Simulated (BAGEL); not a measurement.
**CF4 (tetrafluoromethane): RI-MP2/6-31G(d) (density fitting with svp-jkfit, cc-pvtz-ri for correlation, spherical functions)**

Aim: the energy difference between two shapes of CF4 (tetrafluoromethane) at RI-MP2/6-31G* (density fitting with svp-jkfit, cc-pvtz-ri for correlation, spherical functions), from 2 runs. 

The results are computed with BAGEL 1.2.2.

1 further run of the same task is left out (it didn't finish).

**What is known from experiment.**

Reference works give the enthalpy of formation of the gas from the elements as −933.03 kJ/mol under standard conditions [1] and as −933.2 kJ/mol [2]; a compiled value for 0 K is −927.9 kJ/mol [3]. The last is the closest to a calculated reaction energy, but it still contains zero-point motion. That of the molecule amounts to roughly 45 kJ/mol and is offset only in part by that of the elements.

The mean static polarisability, from the dielectric constant, is compiled as 4.270 × 10⁻⁴⁰ C² m² J⁻¹ [5]. A compiled polarisability volume of 38.38 × 10⁻²⁵ cm³ [6] is the same quantity in other units, and the two agree. A dielectric measurement also takes in the vibrational polarisation, which is large for the strongly polar C–F bonds, so a purely electronic polarisability at fixed nuclei lies lower.

The compiled proton affinity is 529.3 kJ/mol [4]. X-ray photoelectron spectroscopy of the free molecule gave a C 1s binding energy of 301.8 ± 0.2 eV, a compiled value from work of 1970 [7].

Two values are less secure. The compiled F 1s binding energy, 695.0 ± 0.2 eV by the same technique [7], is an old one and lies somewhat below later determinations. The first ionisation energy is compiled as 16.0 eV [8], but CF₄⁺ dissociates promptly to CF₃⁺ and F, so this figure is unsuitable for comparison with an adiabatic energy.

Sources

[1] a printed reference work, on standard thermodynamic data of inorganic and organic substances
[2] a printed reference work, on thermochemical and physical properties of inorganic compounds
[3] a printed reference work, on standard thermodynamic properties of substances
[4] a printed reference work, on gas-phase proton affinities of small molecules
[5] a printed reference work, on molecular polarisabilities and hyperpolarisabilities of small molecules
[6] a printed reference work, on physical properties of adsorbate gases and vapors
[7] a printed reference work, on core-level binding energies of small gas molecules
[8] a printed reference work, on ionization and energy loss in detector gases

The runs below aren't set against these values.

## Step 1: The system as given

CF4 has 5 atoms, charge 0, and is taken as a singlet. SMILES: `FC(F)(F)F`. The coordinates come from a PBE0-D4/def2-TZVP relaxation.

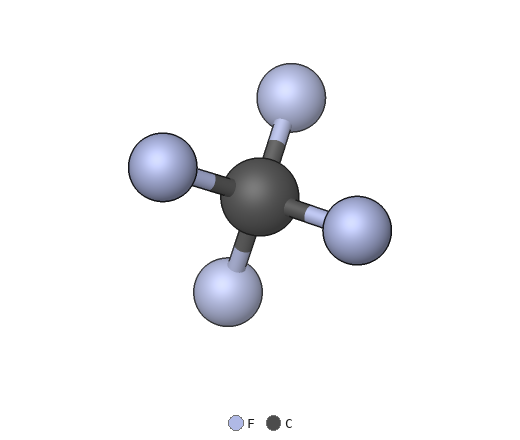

Viewed from a chosen angle; fluorine light blue, carbon dark grey.

## Step 2: A single-point energy at RI-MP2/6-31G(d) (density fitting with svp-jkfit, cc-pvtz-ri for correlation, spherical functions)

calc.json

```json
{ "bagel" : [

{
  "title" : "molecule",
  "basis" : "6-31gs.json",
  "df_basis" : "svp-jkfit",
  "angstrom" : "true",
  "geometry" : [
    { "atom" : "F", "xyz" : [   -0.850100,    0.025300,    0.989500 ] },
    { "atom" : "C", "xyz" : [    0.010000,   -0.014700,   -0.008300 ] },
    { "atom" : "F", "xyz" : [    1.157500,   -0.501300,    0.420100 ] },
    { "atom" : "F", "xyz" : [   -0.464000,   -0.786000,   -0.966200 ] },
    { "atom" : "F", "xyz" : [    0.196600,    1.203000,   -0.476700 ] }
  ]
},
{ "title" : "hf" },
{ "title" : "mp2", "ncore" : 5, "aux_basis" : "cc-pvtz-ri" }

]}
```

The basis set 6-31G* is read from a file made from the Basis Set Exchange's data (not shown).

Command:

```
BAGEL_NUM_THREADS=1 BAGEL calc.json > calc.out
```

What it wrote:

```text
* using 1 threads per process

  ===============================================================
  ===============================================================

  *** Geometry ***

  { "atom" : "F", "xyz" : [     -1.606456,      0.047810,      1.869884 ] },
  { "atom" : "C", "xyz" : [      0.018897,     -0.027779,     -0.015685 ] },
  { "atom" : "F", "xyz" : [      2.187358,     -0.947320,      0.793874 ] },
  { "atom" : "F", "xyz" : [     -0.876833,     -1.485325,     -1.825853 ] },
  { "atom" : "F", "xyz" : [      0.371520,      2.273341,     -0.900832 ] },

  Number of auxiliary basis functions:      383

  Since a DF basis is specified, we compute 2- and 3-index integrals:
    o Being stored without compression. Storage requirement is 0.015 GB

  Number of basis functions:       70
  Number of electrons      :       42

    * METHOD: MOLECULE                             0.10

  *** RHF ***

  === Nuclear Repulsion ===
   206.2200552128

      * DIIS with orbital gradients will be used.

  === RHF iteration (6-31gs.json) ===
      0       -435.35173703          0.03168160           0.03
      1       -435.53702557          0.02054113           0.03
      2       -435.63866162          0.00113715           0.03
      3       -435.63949684          0.00017508           0.03
      4       -435.63951514          0.00005247           0.03
      5       -435.63951699          0.00000952           0.03
      6       -435.63951705          0.00000120           0.03
      7       -435.63951705          0.00000032           0.03
      8       -435.63951705          0.00000004           0.03
      9       -435.63951705          0.00000001           0.03
    * SCF iteration converged.

    * Permanent dipole moment:
           (    0.000006,    -0.000178,    -0.000113) a.u.

    * METHOD: HF                                   0.35

  *** RHF ***

  === Nuclear Repulsion ===
   206.2200552128

      * DIIS with orbital gradients will be used.

  === RHF iteration (6-31gs.json) ===
      0       -435.63951705          0.00000000           0.03
    * SCF iteration converged.

    * Permanent dipole moment:
           (    0.000006,    -0.000178,    -0.000113) a.u.

  === DF-MP2 calculation ===

    * freezing 5 orbitals
  Number of auxiliary basis functions:      405

  Since a DF basis is specified, we compute 2- and 3-index integrals:
    o Being stored without compression. Storage requirement is 0.016 GB

  Number of basis functions:       70
  Number of electrons      :       42

    * 3-index integral transformation done
    * assembly done

      MP2 correlation energy:   -0.7960770795      0.13

      MP2 total energy:       -436.4355941257

    * METHOD: MP2                                  0.19

  ===============================================================
```

It took 0.81 s on 1 thread of Arm Neoverse V2, shared host; peak memory 0.15 GiB.

## Step 3: The distorted shape at the same level

job.json

```json
{ "bagel" : [

{
  "title" : "molecule",
  "basis" : "6-31gs.json",
  "df_basis" : "svp-jkfit",
  "angstrom" : true,
  "geometry" : [
    { "atom" : "F", "xyz" : [      -0.810996,       0.032147,       1.056304 ] },
    { "atom" : "C", "xyz" : [       0.025024,       0.010546,      -0.022354 ] },
    { "atom" : "F", "xyz" : [       1.206471,      -0.505684,       0.434665 ] },
    { "atom" : "F", "xyz" : [      -0.466939,      -0.743948,      -0.950240 ] },
    { "atom" : "F", "xyz" : [       0.230517,       1.195823,      -0.484528 ] }
  ]
},

{ "title" : "hf" },

{ "title" : "mp2", "ncore" : 5, "aux_basis" : "cc-pvtz-ri" }

]}
```

The basis set 6-31G* is read from a file made from the Basis Set Exchange's data (not shown).

Command:

```
BAGEL_NUM_THREADS=1 BAGEL job.json > job.out
```

What it wrote:

```text
* using 1 threads per process

  ===============================================================
  ===============================================================

  *** Geometry ***

  { "atom" : "F", "xyz" : [     -1.532560,      0.060749,      1.996125 ] },
  { "atom" : "C", "xyz" : [      0.047289,      0.019929,     -0.042243 ] },
  { "atom" : "F", "xyz" : [      2.279900,     -0.955604,      0.821398 ] },
  { "atom" : "F", "xyz" : [     -0.882387,     -1.405858,     -1.795693 ] },
  { "atom" : "F", "xyz" : [      0.435614,      2.259778,     -0.915625 ] },

  Number of auxiliary basis functions:      383

  Since a DF basis is specified, we compute 2- and 3-index integrals:
    o Being stored without compression. Storage requirement is 0.015 GB

  Number of basis functions:       70
  Number of electrons      :       42

    * METHOD: MOLECULE                             0.11

  *** RHF ***

  === Nuclear Repulsion ===
   204.6699945044

      * DIIS with orbital gradients will be used.

  === RHF iteration (6-31gs.json) ===
      0       -435.33777753          0.03204245           0.03
      1       -435.52361220          0.02110448           0.03
      2       -435.63198393          0.00116964           0.03
      3       -435.63286340          0.00025203           0.03
      4       -435.63289250          0.00009859           0.03
      5       -435.63289787          0.00001987           0.03
      6       -435.63289810          0.00000570           0.03
      7       -435.63289812          0.00000135           0.03
      8       -435.63289812          0.00000062           0.03
      9       -435.63289812          0.00000019           0.03
     10       -435.63289812          0.00000006           0.03
     11       -435.63289812          0.00000002           0.03
     12       -435.63289812          0.00000001           0.03
    * SCF iteration converged.

    * Permanent dipole moment:
           (    0.060429,    -0.074925,     0.183220) a.u.

    * METHOD: HF                                   0.44

  *** RHF ***

  === Nuclear Repulsion ===
   204.6699945044

      * DIIS with orbital gradients will be used.

  === RHF iteration (6-31gs.json) ===
      0       -435.63289812          0.00000000           0.03
    * SCF iteration converged.

    * Permanent dipole moment:
           (    0.060429,    -0.074925,     0.183220) a.u.

  === DF-MP2 calculation ===

    * freezing 5 orbitals
  Number of auxiliary basis functions:      405

  Since a DF basis is specified, we compute 2- and 3-index integrals:
    o Being stored without compression. Storage requirement is 0.016 GB

  Number of basis functions:       70
  Number of electrons      :       42

    * 3-index integral transformation done
    * assembly done

      MP2 correlation energy:   -0.7990039186      0.13

      MP2 total energy:       -436.4319020386

    * METHOD: MP2                                  0.19

  ===============================================================
```

It took 0.91 s on 1 thread of Arm Neoverse V2, shared host; peak memory 0.15 GiB.

## Step 4: Outcome

At RI-MP2/6-31G* (density fitting with svp-jkfit, cc-pvtz-ri for correlation, spherical functions), 5 core orbitals frozen:

| quantity | value |
| --- | --- |
| first shape: total energy | -436.43559 Eh |
| first shape: correlation energy (5 core orbitals frozen) | -796.1 mEh |
| distorted shape: total energy | -436.43190 Eh |
| distorted shape: correlation energy (5 core orbitals frozen) | -799.0 mEh |
| energy change with the atoms displaced | 0.100 eV |

What this shows: With the atoms displaced the energy rises by 0.10 eV (2.3 kcal/mol). The first shape isn't relaxed at this level, so the change isn't measured from a minimum.
